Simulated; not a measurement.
# AsF3 (SMILES F[As](F)F): PBE/cc-pVDZ

Aim: the vertical singlet–triplet gap of AsF3 at PBE/cc-pVDZ, from 2 runs. 

Program for the calculation: unnamed code.

33 further runs of the same task are left out: 3 that didn't finish, 30 set aside as unsound or not needed.

**Experimental background.**

Arsenic trifluoride is a pyramidal molecule of C₃ᵥ symmetry. The values below are for the gas and are taken from reference works.

The As–F bond length is given as 1.706 Å [8], as 1.710 Å from electron diffraction and microwave work [7], and, in an older value, as 1.712 ± 0.005 Å [9]. The F–As–F angle is given as 95.8° [5], 95.9°, again from electron diffraction and microwave work [7], and 96.2° [6]. These values span 0.006 Å and 0.4°. A rotational constant of 0.1961011 cm⁻¹ is listed [10]; its size matches B, for rotation about an axis perpendicular to the threefold axis. Arsenic and fluorine each have a single stable isotope, so it refers to one isotopologue.

The vibrational frequencies are 738.5 cm⁻¹ for the symmetric stretch ν₁ (A₁), 336.8 cm⁻¹ for the symmetric bend ν₂ (A₁), 698.8 cm⁻¹ for the degenerate stretch ν₃ (E) and 262.0 cm⁻¹ for the degenerate bend ν₄ (E) [4]. Anharmonicity places observed stretching fundamentals below the harmonic frequencies, here by roughly 1%, which is far more than the last quoted digit.

The electric dipole moment is 2.59 ± 0.05 D [3]. In the ultraviolet photoelectron spectrum the first band, assigned to ionisation from an a₁ orbital, has a vertical energy of 13.00 eV [11].

The enthalpy of formation of the gas from the elements is −187.80 kcal/mol at 298 K and −186.82 kcal/mol at 0 K [2]. An older compilation gives −218.3 kcal/mol at 25 °C [1]; this is about 30 kcal/mol more negative than the usual value, near −188 kcal/mol, and is doubtful. Zero-point energy is greater in the molecule than in the elements from which it forms, so a static reaction energy should be more negative than the 0 K enthalpy, by roughly 2 kcal/mol.

Sources

[1] a printed reference work, on standard heats of formation of inorganic compounds
[2] a printed reference work, on standard thermochemical data for arsenic and barium compounds
[3] a printed reference work, on gas-phase electric dipole moments of inorganic molecules
[4] a printed reference work, on vibrational frequencies of pyramidal inorganic molecules and ions
[5] a printed reference work, on bond angles and electron pair repulsion in molecules
[6] a printed reference work, on shapes of AB3 molecules and bond angles
[7] a printed reference work, on gas-phase structures of small inorganic molecules
[8] a printed reference work, on bond lengths and angles of gas-phase molecules
[9] a printed reference work, on bonding and structure of organoarsenic and organoantimony compounds
[10] a printed reference work, on rotational constants and geometries of four-atomic molecules
[11] a printed reference work, on ultraviolet photoelectron ionization energies of small molecules

The runs below aren't set against these values.

## (1) The molecule

AsF3 has 4 atoms, charge 0, and is taken as a singlet. SMILES: `F[As](F)F`. Geometry: relaxed at PBE0-D4/def2-TZVP.

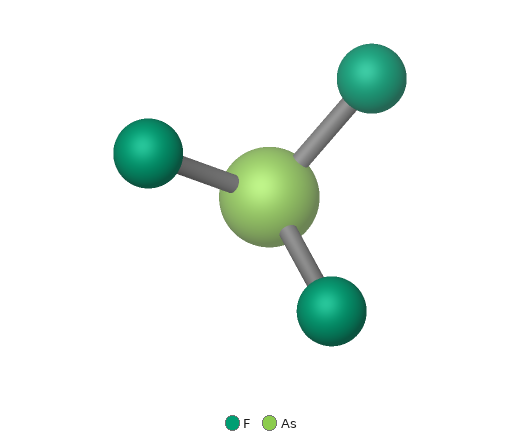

Viewed from a chosen angle; fluorine teal, arsenic green.

## (2) A single-point energy at PBE/cc-pVDZ

Contents of run.yaml:

```yaml
basis:
  gaussian: {orbitals: cc-pVDZ}
crystal:
  periodic: [false, false, false]
  atoms:
    - {symbol: F, position_ang: [-0.445870, 0.395590, 1.362650]}
    - {symbol: As, position_ang: [-0.461950, -0.457240, -0.125630]}
    - {symbol: F, position_ang: [1.203970, -0.865930, -0.112740]}
    - {symbol: F, position_ang: [-0.296160, 0.927580, -1.124280]}
hamiltonian: {xc: pbe}
accuracy: high
output: {orbitals: {seedname: orbitals}}
```

Run with:

```
$ dft run run.yaml --threads 1 --pin off --max-ram 3480MiB --events-out events.jsonl --progress --plain --runs-dir runs
```

The log of the run:

```text
Warning: RAYON_NUM_THREADS=1 ignored (pool sized by the plan → 1); use --threads N
Functional definition: PBE
  name "PBE"
  parameter kappa = 0.804
  parameter beta = 0.06672455060314922
  exchange = pbe_x(kappa = kappa, mu = beta*pi^2/3)
  correlation = pbe_c(beta = beta)
1414 factors; integrals over basis functions are off by at most 4.5e-9 eV
mean field evaluation 1: about -68971.9533 eV, gradient 5.3e1 eV
mean field evaluation 2: about -68951.0586 eV, gradient 1.2e2 eV
mean field evaluation 4: about -68976.4236 eV, gradient 1.7e0 eV
mean field evaluation 8: about -68976.4303 eV, gradient 6.5e-2 eV
mean field evaluation 16: about -68976.4303 eV, gradient 6.5e-6 eV
mean field -68976.43033556 eV, -2534.8370609283 hartree, gradient 3.1e-8 eV, S^2 0.000000; 0 other end points of the search recorded, 0 dependent functions left out
reference -68976.43033757 eV, -2534.8370610018 hartree; 30, 30 occupied and 39, 39 virtual orbitals, 1414 factors
Total energy: -68976.43033757 eV, -2534.8370610018 hartree
```

Wall time 3.6 s (1 thread of Arm Neoverse V2, shared host); peak memory 0.16 GiB.

## (3) The triplet at the same level

Contents of in.yaml:

```yaml
crystal:
  periodic: [false, false, false]
  atoms:
    - {symbol: F, position_ang: [-0.445870, 0.395590, 1.362650]}
    - {symbol: As, position_ang: [-0.461950, -0.457240, -0.125630]}
    - {symbol: F, position_ang: [1.203970, -0.865930, -0.112740]}
    - {symbol: F, position_ang: [-0.296160, 0.927580, -1.124280]}
basis:
  gaussian:
    orbitals: cc-pVDZ
magnetization:
  spin_polarized: true
  initial_magnetization: 2
hamiltonian:
  xc: pbe
accuracy: high
output: {orbitals: {seedname: orbitals}}
```

Run with:

```
$ dft run in.yaml --threads 1 --pin off --max-ram 3480MiB --events-out events.jsonl --progress --plain --runs-dir runs
```

The log of the run:

```text
Warning: RAYON_NUM_THREADS=1 ignored (pool sized by the plan → 1); use --threads N
[... 6 set-up lines as earlier in the session ...]
1414 factors; integrals over basis functions are off by at most 4.5e-9 eV
mean field evaluation 1: about -68966.6006 eV, gradient 3.4e1 eV
mean field evaluation 2: about -68941.5220 eV, gradient 8.7e1 eV
mean field evaluation 4: about -68968.6706 eV, gradient 2.1e1 eV
mean field evaluation 8: about -68970.4089 eV, gradient 1.5e0 eV
mean field evaluation 16: about -68970.4223 eV, gradient 4.0e-1 eV
mean field evaluation 32: about -68970.4233 eV, gradient 1.8e-7 eV
mean field evaluation 64: about -68970.4233 eV, gradient 1.1e-2 eV
mean field evaluation 96: about -68970.4013 eV, gradient 5.9e-1 eV
mean field -68970.42326617 eV, -2534.6163051997 hartree, gradient 1.7e-8 eV, S^2 2.002431; 5 other end points of the search recorded, 0 dependent functions left out
reference -68970.42326853 eV, -2534.6163052864 hartree; 31, 29 occupied and 38, 40 virtual orbitals, 1414 factors
Total energy: -68970.42326853 eV, -2534.6163052864 hartree
```

Run time: 41 s. Hardware: 1 thread of Arm Neoverse V2, shared host; peak memory 0.21 GiB.

## (4) Results

At PBE/cc-pVDZ:

```
                                        quantity           value
                           singlet: total energy  -2534.83706 Eh
                            singlet: HOMO energy        -8.00 eV
                            singlet: LUMO energy        -1.39 eV
                          singlet: HOMO–LUMO gap         6.60 eV
                           triplet: total energy  -2534.61631 Eh
     triplet: HOMO energy (highest over α and β)        -2.18 eV
                                   triplet: ⟨S²⟩           2.002
vertical energy of the triplet above the singlet        6.007 eV
```

**Reading.** At this shape the triplet lies 6.01 eV (139 kcal/mol) above the singlet.
